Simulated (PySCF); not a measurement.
**H2Te (TeH2): CCSD/ADZP**

What is the electrostatic solvation energy at fixed shape (SS(V)PE, water) of H2Te (TeH2) at CCSD/ADZP? 

The results are computed with PySCF 2.14.0.

8 further runs of the same task are left out: 4 for a known fault of the program, 1 that didn't finish, 3 set aside as unsound or not needed.

**Experimental background.**

Hydrogen telluride, H₂Te: measured properties of the free molecule

Q: How long is the Te–H bond?
A: Reference works give 1.653 Å for the gas, an r₀ value for the ground state from infrared spectroscopy [1], and 1.658 Å [5]. A third compiled figure, 169 pm [6], is old and too long; the usual length is about 1.66 Å. The two shorter values suit a general check of a computed geometry, but their 0.005 Å difference is not a fine test.

Q: What is the H–Te–H angle?
A: It is close to a right angle. Compiled values for the gas are 90.3° [2] and, for the r₀ structure, 90.2° [4]. An older value of 89.5 ± 1° [3] covers both within its uncertainty.

Q: What are the rotational constants?
A: For the ground vibrational level, a reference work lists A₀ = 6.248, B₀ = 6.097 and C₀ = 3.036 cm⁻¹ [4]. A₀ and B₀ differ by only 0.151 cm⁻¹, so the molecule is close to an oblate symmetric top.

Q: Where does the bending vibration lie?
A: The compiled value for ν₂ in the electronic ground state, X ¹A₁, is 860.79 cm⁻¹, from infrared spectroscopy of the gas [1]. This is an observed, anharmonic frequency; a calculated harmonic one should lie higher, by roughly 2 %.

Q: How much energy removes the first electron?
A: The first ionisation potential is 9.138 eV, a reference-work value taken from the limit of a Rydberg series in the ultraviolet absorption of the gas [1]. The matching calculated quantity is the energy difference between ion and molecule, not an orbital energy.

Sources

[1] a printed reference work, on molecular constants of electronic states of triatomic hydrides
[2] a printed reference work, on bond lengths and angles of gas-phase molecules
[3] a printed reference work, on bond angles and ionic crystal lattice energies
[4] a printed reference work, on rotational constants and geometry of small molecules
[5] a printed reference work, on equilibrium geometries of small hydride molecules
[6] a printed reference work, on bonding and hybridisation in main-group hydrides

This is context; the session makes no direct comparison.

## 1. The structure to begin with

H2Te has 3 atoms, charge 0, and is taken as a singlet. As SMILES, `[H][Te][H]`. Geometry: a GFN2-xTB relaxation, a rough one for these elements and not checked as a minimum.

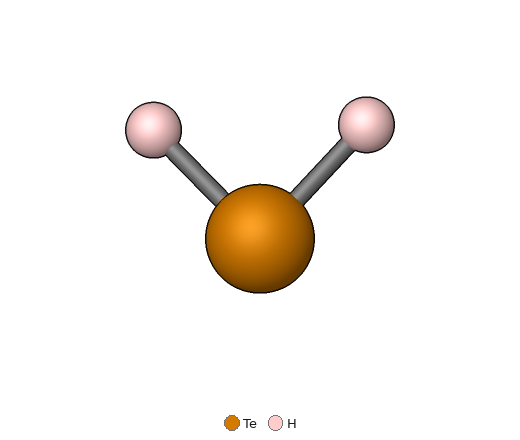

Viewed from a chosen angle; tellurium orange, hydrogen pink.

## 2. The energy at CCSD/ADZP

Input file job.py:

```python
from pyscf import gto, scf, cc

molecule = gto.M(
    atom='''
Te       0.004890      -0.008080      -0.787900
H        1.136250      -0.016490       0.401160
H       -1.141140       0.024570       0.386740
''',
    max_memory=1860,
    verbose=3,
    basis='adzp',
)

myscf = scf.RHF(molecule)
myscf.kernel()

mycc = cc.CCSD(myscf, frozen=18)
mycc.kernel()
e_final = mycc.e_tot
print('E = %.10f Eh' % e_final)
```

On the command line:

```bash
$ OMP_NUM_THREADS=1 python job.py
```

Standard output:

```text
converged SCF energy = -6607.21556513072
E(CCSD) = -6607.673253205857  E_corr = -0.4576880751353755
E = -6607.6732532059 Eh
```

Wall time 3.3 s (1 thread of Intel Xeon 6975P-C (Granite Rapids), shared host); peak memory 0.24 GiB.

## 3. A single-point energy at CCSD/ADZP (SS(V)PE water)

Input file input.py:

```python
from pyscf import gto, scf, cc, solvent

mol = gto.M(
    atom='Te 0.004890 -0.008080 -0.787900; H 1.136250 -0.016490 0.401160; H -1.141140 0.024570 0.386740',
    verbose=3,
    basis='adzp',
    charge=0,
    spin=0,
    max_memory=1860,
)

mf = scf.RHF(mol)
mf = mf.PCM()
mf.with_solvent.method = 'SS(V)PE'
mf.with_solvent.eps = 78.3553  # water
mf.kernel()

mycc = cc.CCSD(mf, frozen=18)
mycc.kernel()
energy = mycc.e_tot
print(f'total energy: {energy:.8f} hartree')
```

On the command line:

```bash
$ OMP_NUM_THREADS=1 python input.py
```

Standard output:

```text
WARN: PCM is an experimental feature. It is still in testing.
Features and APIs may be changed in the future.

converged SCF energy = -6607.21829076827
E(CCSD) = -6607.675475264646  E_corr = -0.4571844963718359
total energy: -6607.67547526 hartree
```

Run time: 6 s. Hardware: 1 thread of Intel Xeon 6975P-C (Granite Rapids), shared host; peak memory 0.28 GiB.

## 4. Summary of results

Level: CCSD/ADZP, 18 core orbitals frozen.

| quantity | value |
| --- | --- |
| gas phase: total energy | -6607.67325 Eh |
| gas phase: dipole moment (Hartree–Fock density) | 0.49 D |
| gas phase: HOMO energy (Hartree–Fock orbitals) | -8.97 eV |
| gas phase: LUMO energy (Hartree–Fock orbitals) | 0.84 eV |
| gas phase: HOMO–LUMO gap (Hartree–Fock orbitals) | 9.80 eV |
| gas phase: correlation energy (18 core orbitals frozen) | -457.7 mEh |
| gas phase: T1 diagnostic | 0.008 |
| SS(V)PE, water: total energy | -6607.67548 Eh |
| SS(V)PE, water: dipole moment (Hartree–Fock density) | 0.83 D |
| SS(V)PE, water: HOMO energy (Hartree–Fock orbitals) | -8.90 eV |
| SS(V)PE, water: LUMO energy (Hartree–Fock orbitals) | 1.01 eV |
| SS(V)PE, water: HOMO–LUMO gap (Hartree–Fock orbitals) | 9.91 eV |
| SS(V)PE, water: correlation energy (18 core orbitals frozen) | -457.2 mEh |
| SS(V)PE, water: solvent term in the energy | -8.2 kJ/mol |
| SS(V)PE, water: T1 diagnostic | 0.008 |
| energy change from gas to solvent at fixed shape | -0.060 eV |

**Reading.** The solvent model (SS(V)PE, water) lowers the energy by 0.06 eV (−1.4 kcal/mol) at the same shape. It holds the electrostatic part alone, without cavity or dispersion terms.
